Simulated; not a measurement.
# The Zr-H system: small convex hull in Python

Wanted for the Zr-H system: a small convex hull.

All numbers are computed with an electronic-structure code, driven from Python. Level of theory: DFT r2SCAN, plane waves, PAW.

**Experimental background.**

A printed reference work, data compilation reports, for a bulk crystal of Zr at 298.15 K: lattice constant a 3.232 Å; lattice constant c 5.147 Å.

How close the calculation comes is told below.

### Step 1. Starting point

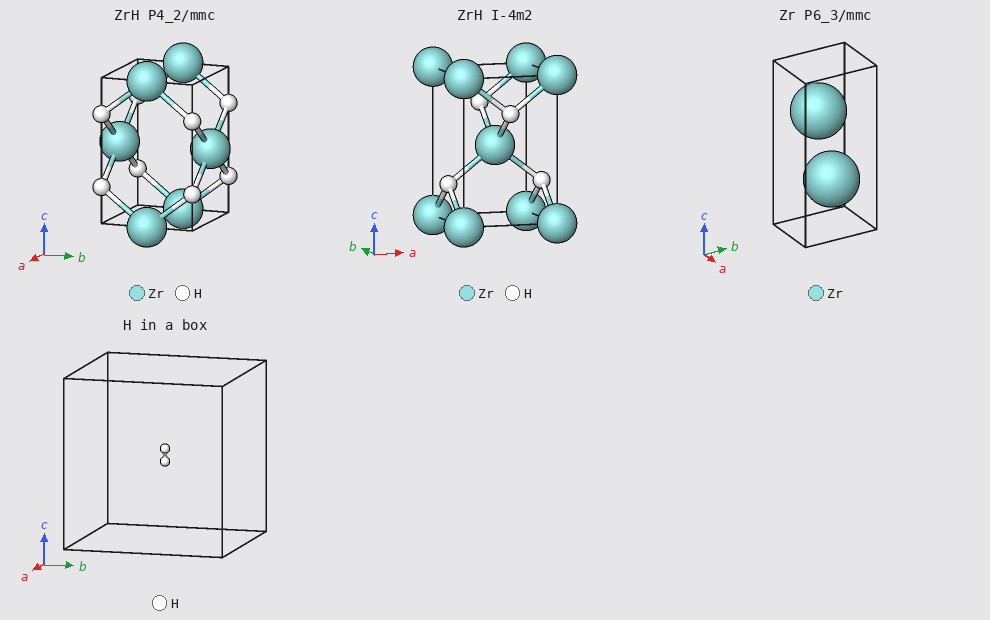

The starting structures, one conventional cell each, each at its own scale.

The script holds or builds the structure itself.

### Step 2. The code

File zrh.py:

```python
from collections import Counter
import warnings

import dft as az
import numpy as np
from tabulate import tabulate

PHASES = {
    "ZrH P4_2/mmc": (
        [(3.242792, 0.0, 0.0), (0.0, 3.242792, 0.0), (0.0, 0.0, 4.948)],
        [
            ("Zr", (0.0, 0.5, 0.0)),
            ("Zr", (0.5, 0.0, 0.5)),
            ("H", (0.0, 0.0, 0.75)),
            ("H", (0.0, 0.0, 0.25)),
        ],
    ),
    "ZrH I-4m2": (
        [(-1.643908, 1.643908, 2.504399), (1.643908, -1.643908, 2.504399), (1.643908, 1.643908, -2.504399)],
        [
            ("Zr", (0.0, 0.0, 0.0)),
            ("H", (0.75, 0.25, 0.5)),
        ],
    ),
    "Zr": (
        [(3.232, 0.0, 0.0), (-1.616, 2.798994, 0.0), (0.0, 0.0, 5.147)],
        [
            ("Zr", (1 / 3, 2 / 3, 0.25)),
            ("Zr", (2 / 3, 1 / 3, 0.75)),
        ],
    ),
    "H2": (
        [(9.0, 0.0, 0.0), (0.0, 9.5, 0.0), (0.0, 0.0, 10.0)],
        [
            ("H", (0.5, 0.5, 0.4625)),
            ("H", (0.5, 0.5, 0.5375)),
        ],
    ),
}


def build(vectors, sites):
    crystal = az.Crystal(lattice=az.Lattice.of(vectors))
    for symbol, position in sites:
        crystal = crystal.atom(symbol, position)
    return crystal

GASES = {"H2"}


def compute(name, crystal):
    calc = (
        crystal.calculation()
        .scf(tolerance=1e-07)
        .functional(az.Functional.R2SCAN)
        .basis(41 * az.Ry)
        .kpoints(spacing=0.3)
        .occupations("gaussian", width=0.02)
    )
    if name in GASES:
        return calc.kpoints(1, 1, 1).relax(force_tolerance=0.03, max_steps=60).run(threads=1)
    calc = calc.relax(force_tolerance=0.03, max_steps=60, cell=True)
    return calc.run(threads=1)


def counts(outcome):
    return Counter(site.symbol for site in outcome.lattice.sites)

def formation_energy(outcome, mu):
    n = counts(outcome)
    return (outcome.report["energy_sigma0_ev"] - sum(k * mu[element] for element, k in n.items())) / sum(n.values())

warnings.simplefilter("ignore", az.DeckWarning)

phases = {name: build(*cell) for name, cell in PHASES.items()}

done = {}
for name, crystal in phases.items():
    done[name] = compute(name, crystal)
    print(f"{name}: {done[name].report['energy_sigma0_ev']:.4f} eV, {len(done[name].lattice.sites)} atoms")

references = {"Zr": "Zr", "H": "H2"}
mu = {element: done[name].report["energy_sigma0_ev"] / len(done[name].lattice.sites) for element, name in references.items()}
points = sorted((counts(o)["H"] / len(o.lattice.sites), formation_energy(o, mu), name) for name, o in done.items())

hull = []
for x, e, _ in points:
    while len(hull) > 1 and (hull[-1][0] - hull[-2][0]) * (e - hull[-2][1]) - (hull[-1][1] - hull[-2][1]) * (x - hull[-2][0]) <= 0:
        hull.pop()
    hull.append((x, e))
rows = [(name, x, e, e - np.interp(x, *zip(*hull))) for x, e, name in points]
print(tabulate(rows, headers=["phase", "x(H)", "E_form (eV/atom)", "above hull (eV/atom)"], floatfmt=".4f", tablefmt="simple"))
print("on the hull of these phases:", ", ".join(row[0] for row in rows if row[3] < 1e-6))
```

### Step 3. The run

Started as:

```bash
$ python zrh.py
```

What it wrote:

```text
ZrH P4_2/mmc: -8423.9163 eV, 4 atoms
ZrH I-4m2: -4211.7554 eV, 2 atoms
Zr: -8390.0488 eV, 2 atoms
H2: -31.8919 eV, 2 atoms
phase           x(H)    E_form (eV/atom)    above hull (eV/atom)
------------  ------  ------------------  ----------------------
Zr            0.0000              0.0000                  0.0000
ZrH P4_2/mmc  0.5000             -0.4939                  0.0000
ZrH I-4m2     0.5000             -0.3925                  0.1014
H2            1.0000              0.0000                  0.0000
on the hull of these phases: Zr, ZrH P4_2/mmc, H2
```

It took 1.9 min on 1 thread of Arm Neoverse V2, shared host; peak memory 0.79 GiB.

Lines on the test bed's own set-up are left out of the output.

### Step 4. The engine's runs

One row for each of the 4 runs:

```tsv
run	system	space group at the end	k spacing	k mesh	energy (eV/atom)	from the elements (meV/atom)	SCF cycles in all	CPU time (s)
1	ZrH (4 atoms)	P4_2/mmc	0.3	not set	-2105.9791	-493.9	21	17
2	ZrH (2 atoms)	I-4m2	0.3	not set	-2105.8777	-392.5	50	61
3	Zr (2 atoms)	P6_3/mmc	0.3	not set	-4195.0244	0.0	20	13
4	H (2 atoms)	Pmmm	not set	[1, 1, 1]	-15.9459	0.0	12	24
```

Energies are extrapolated to zero smearing width, as in the script. Totals carry meaning only in balanced differences at one level of theory.

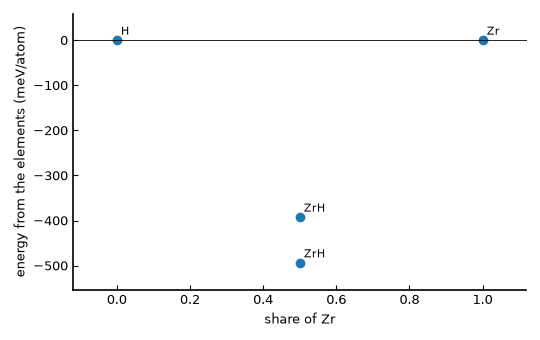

Energy from the elements against composition.

### Step 5. The relaxation of run 3, step by step

The steps of the relaxation:

| step | energy from step 1 (eV/cell) | largest force component (eV/Å) | pressure (GPa) | volume (Å³) |
| --- | --- | --- | --- | --- |
| 1 | 0.0000 | 0.0000 | 0.97 | 46.56 |
| 2 | 0.0009 | 0.0000 | -1.10 | 47.59 |
| 3 | -0.0013 | 0.0000 | -0.04 | 47.04 |
| 4 | -0.0013 | 0.0000 | 0.00 | 47.02 |
| 5 | -0.0015 | 0.0000 | 0.00 | 47.02 |

Step 1 is the start. Step 5 repeats the geometry before it on a plane-wave basis chosen anew for that cell, so its energy need not be comparable with the rows above. Step 2 was tried and not accepted.

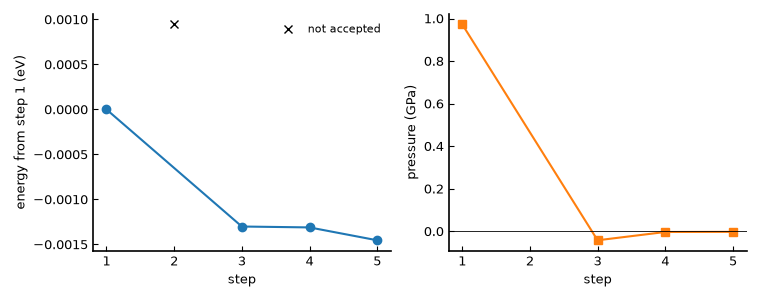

Energy and pressure along the relaxation.

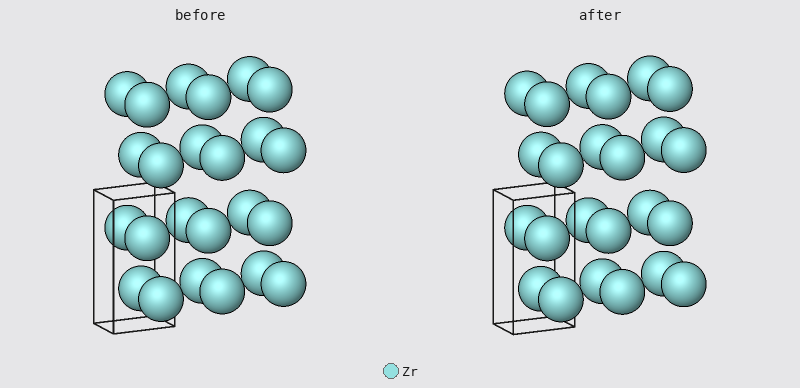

The structure before (left) and after (right) the relaxation, drawn at the same scale. The change is too small to see at this scale.

|  | before | after | change |
| --- | --- | --- | --- |
| a (Å) | 3.232 | 3.240 | +0.3 % |
| b (Å) | 3.232 | 3.240 | +0.3 % |
| c (Å) | 5.147 | 5.171 | +0.5 % |
| volume (Å³/atom) | 23.28 | 23.51 | +1.0 % |
| shortest distance (Å) | 3.179 | 3.191 | +0.4 % |
| space group (0.01 Å) | P6_3/mmc | P6_3/mmc | same |

Forces and stress were held to the start's 24 operations: a distortion of lower symmetry was not tested.

### Step 6. Path of the relaxation of run 4

The steps of the relaxation:

```csv
step,energy from step 1 (eV/cell),largest force component (eV/Å)
1,0.0000,0.3096
2,-0.0014,0.0071
```

Step 1 is the start.

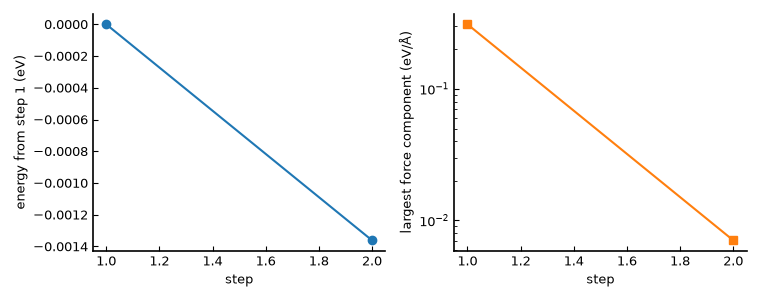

Energy and largest force along the relaxation.

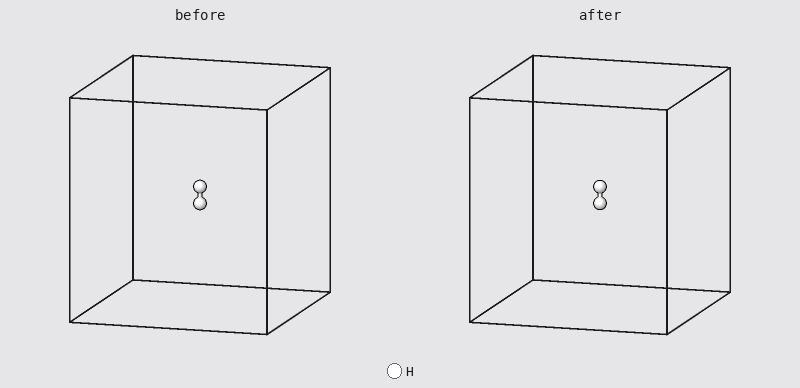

The structure before (left) and after (right) the relaxation, drawn at the same scale. The change is too small to see at this scale.

### Step 7. Outcome

| quantity | value |
| --- | --- |
| on the hull of these phases | Zr, ZrH P4_2/mmc, H2 |
| runs compared | 4 |
| energy of ZrH (run 1) from the elements | -494 meV/atom |
| energy of ZrH (run 2) from the elements | -393 meV/atom |

**Reading.** Among these few phases the hull runs through Zr, ZrH P4_2/mmc, H2; other phases, not tried, may lie lower. ZrH lies 494 meV/atom below its elements, the most of the cells tried. In CPU time, run 2 (ZrH (2 atoms)) cost about 4.8 times as much as run 3 (Zr (2 atoms)). Against the measured lattice constant a of Zr, 3.232 Å (298.15 K; a printed reference work, data compilation), the calculated 3.240 Å is off by +0.3 %. Against the measured lattice constant c of Zr, 5.147 Å (298.15 K; a printed reference work, data compilation), the calculated 5.171 Å is off by +0.5 %. That is the cell relaxed with r2SCAN, without thermal expansion or zero-point motion. In run 3, over 2 moves the cell grew by 1.0 % in volume, and the space group stayed P6_3/mmc. Run 4: The relaxation took 1 move; the largest shift is 0.004 Å. The start was already close to the minimum. Reading the output:
- For the metals among these cells the mesh is coarse, so their volumes and pressures are rough.
- The program warned that this SCF threshold is loose for forces or stresses.
- Differences under about 40 meV an atom lie within the error of mesh and functional, so such verdicts may flip; only the cells listed enter the hull.
